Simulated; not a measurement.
**Relaxation of Lu**

Wanted: the geometry at rest of Lu (a database structure at a slightly changed volume), relaxing cell and atoms, and its electronic structure there.

Computed, not measured: unnamed code, DFT, PBE, spin-orbit coupling, plane waves, PAW.

**The experiment to reproduce.**

The values below are compiled ones from reference works and refer to bulk metal. The hcp phase is the stable form of lutetium at ambient pressure.

At 297 K the lattice constants are a = 3.5052 Å and c = 5.5494 Å [1], so the axial ratio lies below the ideal value for close-packed spheres. Thermal expansion, much stronger along c than along a, and zero-point motion make this cell larger than a static one, by roughly 0.3 % in mean length.

The density is given as 9.842 g/cm³ [3], as 9.84 g/cm³ [4], and as 9.842 g/cm³ at 20 °C [5]. These figures differ only in rounding, and they match the density implied by the cell. Because reference works often copy one another, the agreement is not independent confirmation.

The standard entropy at 298 K is 51.0 J/(mol K) [6]. The 4f shell of lutetium is full, so this entropy contains no contribution from disordered 4f moments. The standard enthalpy of sublimation to gaseous atoms is 427.6 kJ/mol [7].

The bulk modulus at room temperature is 47.6 GPa [2].

Lutetium readily dissolves hydrogen, which expands the lattice, so measured values depend on the purity of the metal. The compiled values suit a general comparison with calculation better than a fine test.

Sources

[1] a printed reference work, on crystal structure data of rare earth metals
[2] a printed reference work, on magnetic and structural properties of rare earth metals
[3] a printed reference work, on physical and magnetic constants of rare-earth metals
[4] a printed reference work, on magnetic properties of rare earth metals
[5] a printed reference work, on unit conversions and physical properties of metals
[6] a printed reference work, on thermodynamic properties of rare-earth metals
[7] a printed reference work, on standard thermodynamic properties of inorganic substances

Compared below:

From a printed reference work, data compilation, for a bulk crystal of Lu at 297 K: lattice constant c 5.5494 Å.

How close the calculation comes is told below.

## Step 1: The system as given

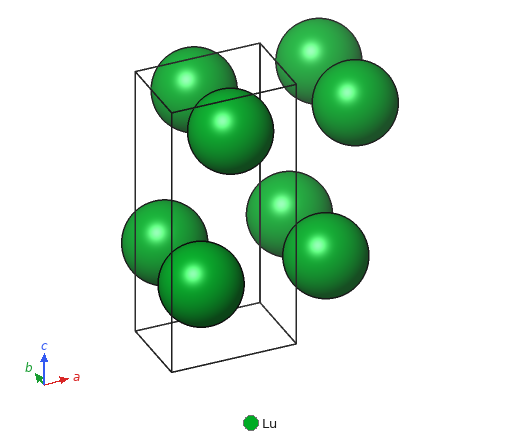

Viewed slightly off an axis; lutetium green. 2×2×1 cells are drawn.

It takes space group P6_3/mmc (No. 194, hexagonal). The conventional cell has a = 3.517 Å, b = 3.517 Å, c = 5.578 Å, α = 90.00°, β = 90.00°, γ = 120.00°. Around Lu (site symmetry -6m2) lie 12 Lu at 3.45 to 3.52 Å.

The coordinates stand in the input below.

It starts from an earlier solution of the starting cell (checkpoint.read).

## Step 2: Relaxing

input.yaml reads:

```yaml
crystal:
  lattice:
    - [1.758686, 3.046131, 0.0]
    - [-1.758686, 3.046131, 0.0]
    - [0.0, 0.0, 5.57845]
  atoms:
    - { symbol: Lu, position: [0.3333, 0.3334, 0.25] }
    - { symbol: Lu, position: [0.6666, 0.6667, 0.75] }
  symmetry: { tolerance: 0.0003 }
kpoints:
  mp_grid: { grid: [9, 9, 5], shift: [0, 0, 0] }
magnetization:
  noncollinear: true
  spin_orbit: true
scf:
  occupations: { method: fermi_dirac }
  lower_state_search: "off"
hamiltonian:
  pseudopotentials: { kind: paw_fr }
  xc: pbe
basis:
  ecutwfc: 420
  fft_grid_basis: typed
relax:
  max_steps: 60
  cell: { p_target: 0.0 }
  f_tol: 0.03
output:
  forces: true
  stress: true
  eigenvalues: true
  bader: true
  populations: true
  elf: true
  write_potential: true
  volumetric_format: npy
  dos:
    e_range: [-12, 8]
    de: 0.05
    projected: { site_lists: { Lu: [Lu] } }
    method: { smearing: { sigma: 0.1, scheme: gaussian } }
  write_density: true
checkpoint:
  read: saved_state
```

The run is started by

```sh
$ dft run input.yaml --threads 2 --pin off --max-ram 2560MiB --backend cpu --events-out ev --progress --plain --runs-dir out
```

What it wrote (excerpt; [...] marks lines left out):

```text
Warning: the atoms were moved onto the symmetric positions of the space group found under crystal.symmetry.tolerance 3.0e-4 (fractional; no operation is sought that the atoms, as they stand in a round, miss by more than twice it, and no atom is moved by as much as it), and the run uses [...]
Warning: checkpoint.read: basis.xc_grid differs: saved 1, current 2 (points along each axis for each point of the dense box; where the key is left out runs that use forces, runs that use the stress, dielectric runs by a finite field, finite-displacement phonons, runs of [...]
Warning: RAYON_NUM_THREADS=2 ignored (pool sized by the plan → 2); use --threads N
Lu: projections on atomic orbitals take those of the free atom [Kr 4d10] 4f14 5s2 5p6 5d1 6s2, of charge +0.00 (hamiltonian.pseudopotentials.projection_atoms); the dataset's partial waves leave at most 6.8e-7 of an orbital's norm unspanned inside its sphere
band count auto-derived: 62 (N_el = 50.0; filled up to band 50; 60 by the electrons, moments and atoms)
[...]
Pseudopotentials: kind: paw_fr
Pseudopotential: Lu, paw_fr, valence charge 25, recommended cutoff 420 eV (normal), Lu.paw#standard-fr
Functional definition: PBE
[...]
non-collinear run that drives no moment, with spin-orbit: no starting moment large enough to seed its density (crystal.atoms[].spin), no starting occupations that ask for one, no magnetisation constraint and no magnetic field, so the semilocal B_xc is pinned to zero
Crystal: 2 atoms, lattice volume = 59.770 Å³
Basis set: ecut = 420 eV, 1141 PW (Γ), exchange–correlation on 48×48×80 points (8 copies of the dense FFT grid, shifted against one another)
Bands: 62, of which v1, the nominal top of the filled ones, is band 50 counted from 1 (49 counted from 0)
Symmetry: 24 space group operations + 24 with time reversal
Magnetic group: BNS 194.264 (UNI 1494), of the structure as read, at distance tolerance 1.2e-3 Å
k-points: 36 of 405
Projection manifold: j_resolved (fully-relativistic pseudo-atomic orbitals)
[...]
SCF iter   1: F=—  HF=-29499.187249 eV  |F-HF|=—  |Δ(HF+E_count)|=         —  Δρ=1.03e-3  dr2=5.03e-4  dr2_m=0.00e0 (ungated)  ethr=9.39e-7  |M|=0.00e0 ∫|m|=0.00e0 μB  |m|>n=0.0e0 m-floor=0.0e0 τ_xc=0.0e0  β_m=0.30  ⟨swp⟩=3.9  Hψ=9482  notcnv=0
[...]
spin=Noncollinear: Kerker preconditioning applied to the charge; magnetization (m_x, m_y, m_z) channels mix plain (no charge-response kernel on spin).
[...]
relax step   1: F+E_penalty+E_count = -29499.18729713 eV  Δ(F+E_penalty+E_count) = +0.000e0 eV  max|allowed force component| = 1.966e-17 eV/Å  Δτ_max = 0.0000 Å  P = -1.294 GPa  Ω = 59.770 Å³  (7 SCF iters, dr2 threshold 1.00e-7 eV, accepted)
Crystal: 2 atoms, lattice volume = 57.879 Å³
[...]
Projection manifold: j_resolved (fully-relativistic pseudo-atomic orbitals)
[...]
spin=Noncollinear: Kerker preconditioning applied to the charge; magnetization (m_x, m_y, m_z) channels mix plain (no charge-response kernel on spin).
[...]
SCF iter   5: F=—  HF=-29499.196199 eV  |F-HF|=—  |Δ(HF+E_count)|=   2.79e-6  Δρ=6.70e-5  dr2=1.28e-6  dr2_m=0.00e0 (ungated)  ethr=7.97e-9  |M|=0.00e0 ∫|m|=0.00e0 μB  |m|>n=0.0e0 m-floor=0.0e0 τ_xc=0.0e0  β_m=0.76  ⟨swp⟩=3.1  Hψ=2812  notcnv=0
```

## Step 3: The output, continued

The log, continued (excerpt; [...] marks lines left out):

```text
SCF iter   6: F=-29499.196197 eV  HF=-29499.196197 eV  |F-HF|=1.26e-8  |Δ(HF+E_count)|=   2.10e-6  Δρ=7.61e-6  dr2=3.31e-8  dr2_m=0.00e0 (ungated)  ethr=4.00e-10  |M|=0.00e0 ∫|m|=0.00e0 μB  |m|>n=0.0e0 m-floor=0.0e0 τ_xc=0.0e0  ⟨swp⟩=12.8  Hψ=13396  notcnv=0
[...]
relax step   2: F+E_penalty+E_count = -29499.19619692 eV  Δ(F+E_penalty+E_count) = -8.900e-3 eV  max|allowed force component| = 4.742e-17 eV/Å  Δτ_max = 0.0000 Å  P = +0.110 GPa  Ω = 57.879 Å³  energy of the carried Pulay correction = +5.175e-4 eV  (6 SCF iters, dr2 threshold 2.00e-7 eV, accepted)
[...]
relax step   3: F+E_penalty+E_count = -29499.19629506 eV  Δ(F+E_penalty+E_count) = -9.814e-5 eV  max|allowed force component| = 3.469e-17 eV/Å  Δτ_max = 0.0000 Å  P = +0.008 GPa  Ω = 58.001 Å³  energy of the carried Pulay correction = +4.836e-4 eV  (4 SCF iters, dr2 threshold 8.81e-8 eV, accepted)
[...]
--- Relaxed structure (3 steps of the walk, 3 accepted, 1 SCFs on fresh bases) ---
  F+E_penalty+E_count = -29499.19585564 eV   max|allowed force component| = 7.401e-17 eV/Å   (the final SCF, on the basis selected at the relaxed cell)
  cell:  # Å, volume = 58.0013 Å³
    - [1.748223625406252, 3.0280121421958888, 0.0]
    - [-1.748223625406252, 3.0280121421958888, 0.0]
    - [0.0, 0.0, 5.4783925278565455]
  atoms:
    - { symbol: Lu, position: [0.33333333333333337, 0.33333333333333337, 0.24999999999999997] }
    - { symbol: Lu, position: [0.6666666666666667, 0.6666666666666667, 0.7499999999999999] }
--- Löwdin populations: 2 sites ---
  site symbol       q [e]
     0     Lu     24.9321
     1     Lu     24.9321
  spilling = 0.002717 (of n_electrons = 50.000000)
--- Bader charges: 2 sites ---
  site symbol  charge [e]  shift [e]  m_x [muB]  m_y [muB]  m_z [muB]
     0     Lu      0.0000     0.0000     0.0000     0.0000     0.0000
     1     Lu      0.0000     0.0000     0.0000     0.0000     0.0000
  estimated error of the sums over rays = 2.3e-4 e
```

It took 71 s on 2 threads, shared host; peak memory 0.66 GiB.

Relaxation path:

```
step  energy from step 1 (eV/cell)  largest force component (eV/Å)  pressure (GPa)  volume (Å³)
   1                        0.0000                          0.0000           -1.29        59.77
   2                       -0.0089                          0.0000            0.11        57.88
   3                       -0.0090                          0.0000            0.01        58.00
   4                       -0.0086                          0.0000            0.00        58.00
```

Step 1 is the start. Step 4 repeats the geometry before on a plane-wave basis chosen anew for that cell, so the energy can jump there without any move; the table keeps such jumps.

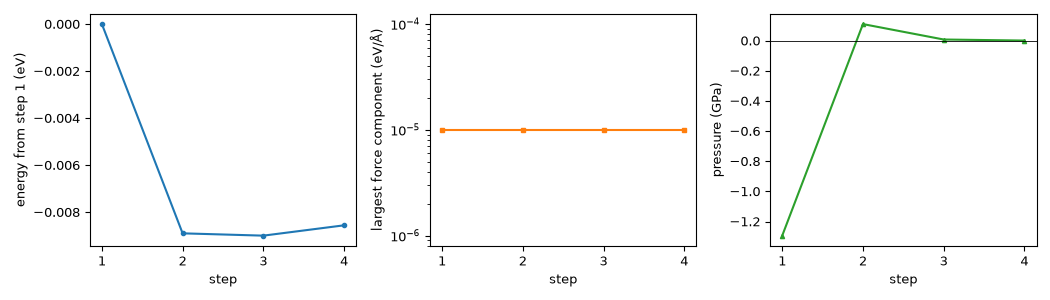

Energy, largest force and pressure along the relaxation.

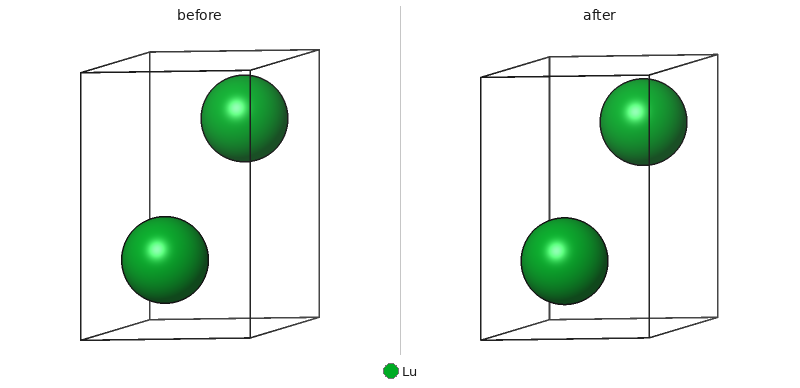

Before and after, at one scale. Each atom of the cell is drawn once.

| input's cell | before | after | change |
| --- | --- | --- | --- |
| a (Å) | 3.517 | 3.496 | -0.6 % |
| b (Å) | 3.517 | 3.496 | -0.6 % |
| c (Å) | 5.578 | 5.478 | -1.8 % |
| volume (Å³/atom) | 29.88 | 29.00 | -3.0 % |

## Step 4: Density of states

States per cell by energy window, from dos.tsv and pdos.tsv (Gaussian smearing of 0.1 eV; eV from the Fermi level):

```
from    to  total  Lu s  Lu d   Lu f
-4.5  -4.0  15.16  0.11  0.05  15.00
-4.0  -3.5   1.23  0.19  0.07   0.96
-3.5  -3.0   0.26  0.16  0.09   0.00
-3.0  -2.5   0.46  0.22  0.22   0.00
-2.5  -2.0   0.64  0.20  0.42   0.00
-2.0  -1.5   0.73  0.16  0.54   0.00
-1.5  -1.0   0.68  0.09  0.57   0.00
-1.0  -0.5   0.92  0.04  0.85   0.00
-0.5   0.0   1.47  0.06  1.32   0.00
 0.0   0.5   1.53  0.06  1.33   0.00
 0.5   1.0   0.64  0.03  0.57   0.00
 1.0   1.5   1.55  0.08  1.31   0.00
 1.5   2.0   1.73  0.09  1.56   0.00
 2.0   2.5   1.44  0.05  1.33   0.00
 2.5   3.0   1.33  0.02  1.25   0.00
```

The bands computed are complete only to about 3.3 eV above the Fermi level.

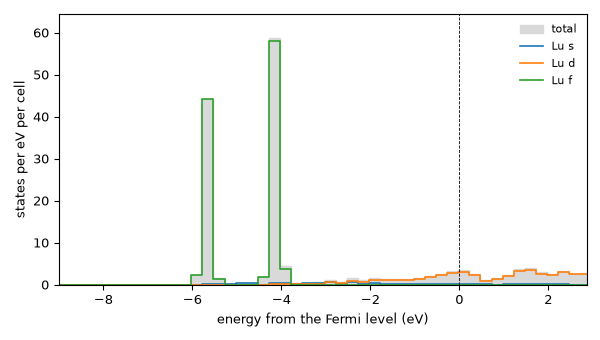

Total and projected density of states, in bins of 0.25 eV.

## Step 5: Atomic charges

By element, from the tables in the log (a charge is positive for electrons lost): Löwdin charges also hold the electrons that the projection spills.

```
element  atoms  Bader charge (e)  Bader volume (Å³)  Löwdin charge (e)
     Lu      2              0.00               29.0              +0.07
```

Löwdin charges rest on a small set of atomic orbitals that misses 0.3 % of the electrons, so they need not add up to the cell's charge and can differ from Bader's even in sign.

## Step 6: Maps of the fields

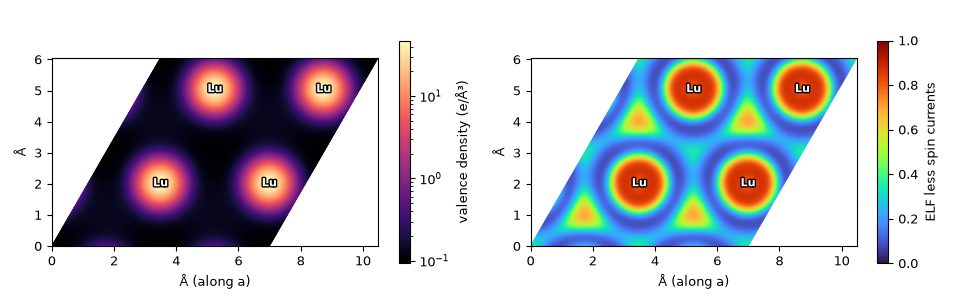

Valence density (left, log scale) and ELF less spin currents (right) in the plane spanned by a and b at height 0.750 along c (axes of the input's cell); atoms within 0.2 Å are lettered, 2×2 cells. Inside the augmentation spheres the fields are the smooth ones.

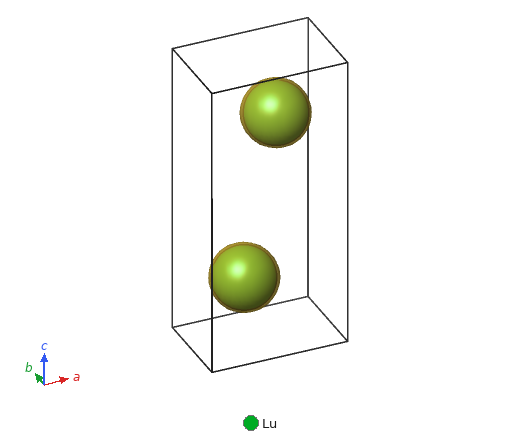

Surface of ELF = 0.79 in one cell.

Along short contacts, where the density is least:

```
contact  length (Å)  minimum at (fraction)  density (e/Å³)  ELF less spin currents
Lu1–Lu2       3.403                   0.50           0.121                    0.21
```

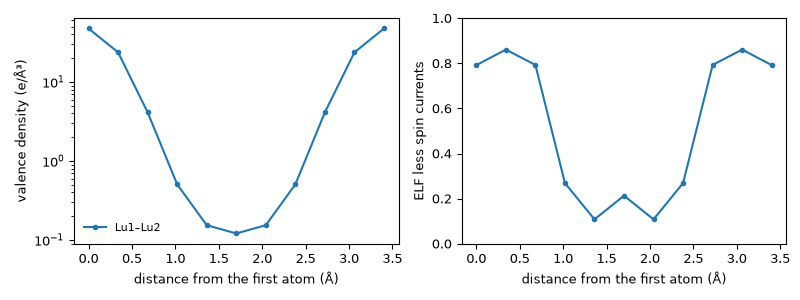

Smooth valence density and ELF less spin currents along the contacts, at tenths of each length.

## Step 7: What came out

```
                                                 quantity                                                                      value
                                                    moves                                                                          2
                                            energy gained                                                               4.5 meV/atom
                                             largest move                                                                     0.00 Å
                     space group (0.01 Å), before / after                                                        P6_3/mmc / P6_3/mmc
                                                     cell  a = 3.496 Å, b = 3.496 Å, c = 5.478 Å, α = 90.00°, β = 90.00°, γ = 60.00°
                                                   volume                                                     29.00 Å³/atom (-3.0 %)
                                      pressure at the end                                                                   0.00 GPa
                                                character                                                                      metal
density of states, mean within 0.25 eV of the Fermi level                                                        3.4 per eV per cell
                                                  moments                                                                       none
```

What this shows: The volume shrank by 3.0 %, and the atoms end where they began within the cell; the energy fell by 4.5 meV per atom. With 24 symmetry operations imposed, the end may be a saddle point towards distortions that break them. The cell is metallic; within 0.25 eV of the Fermi level the density of states averages 3.4 per eV per cell, mostly Lu d (87 %). The state carries no moments. No starting moment was given, so this is set by the input, not found.

A measured lattice constant c of Lu is 5.5494 Å (297 K; a printed reference work, data compilation); the calculated 5.478 Å misses it by -1.3 %. The calculation has no thermal expansion or zero-point motion, which count for tenths of a per cent.
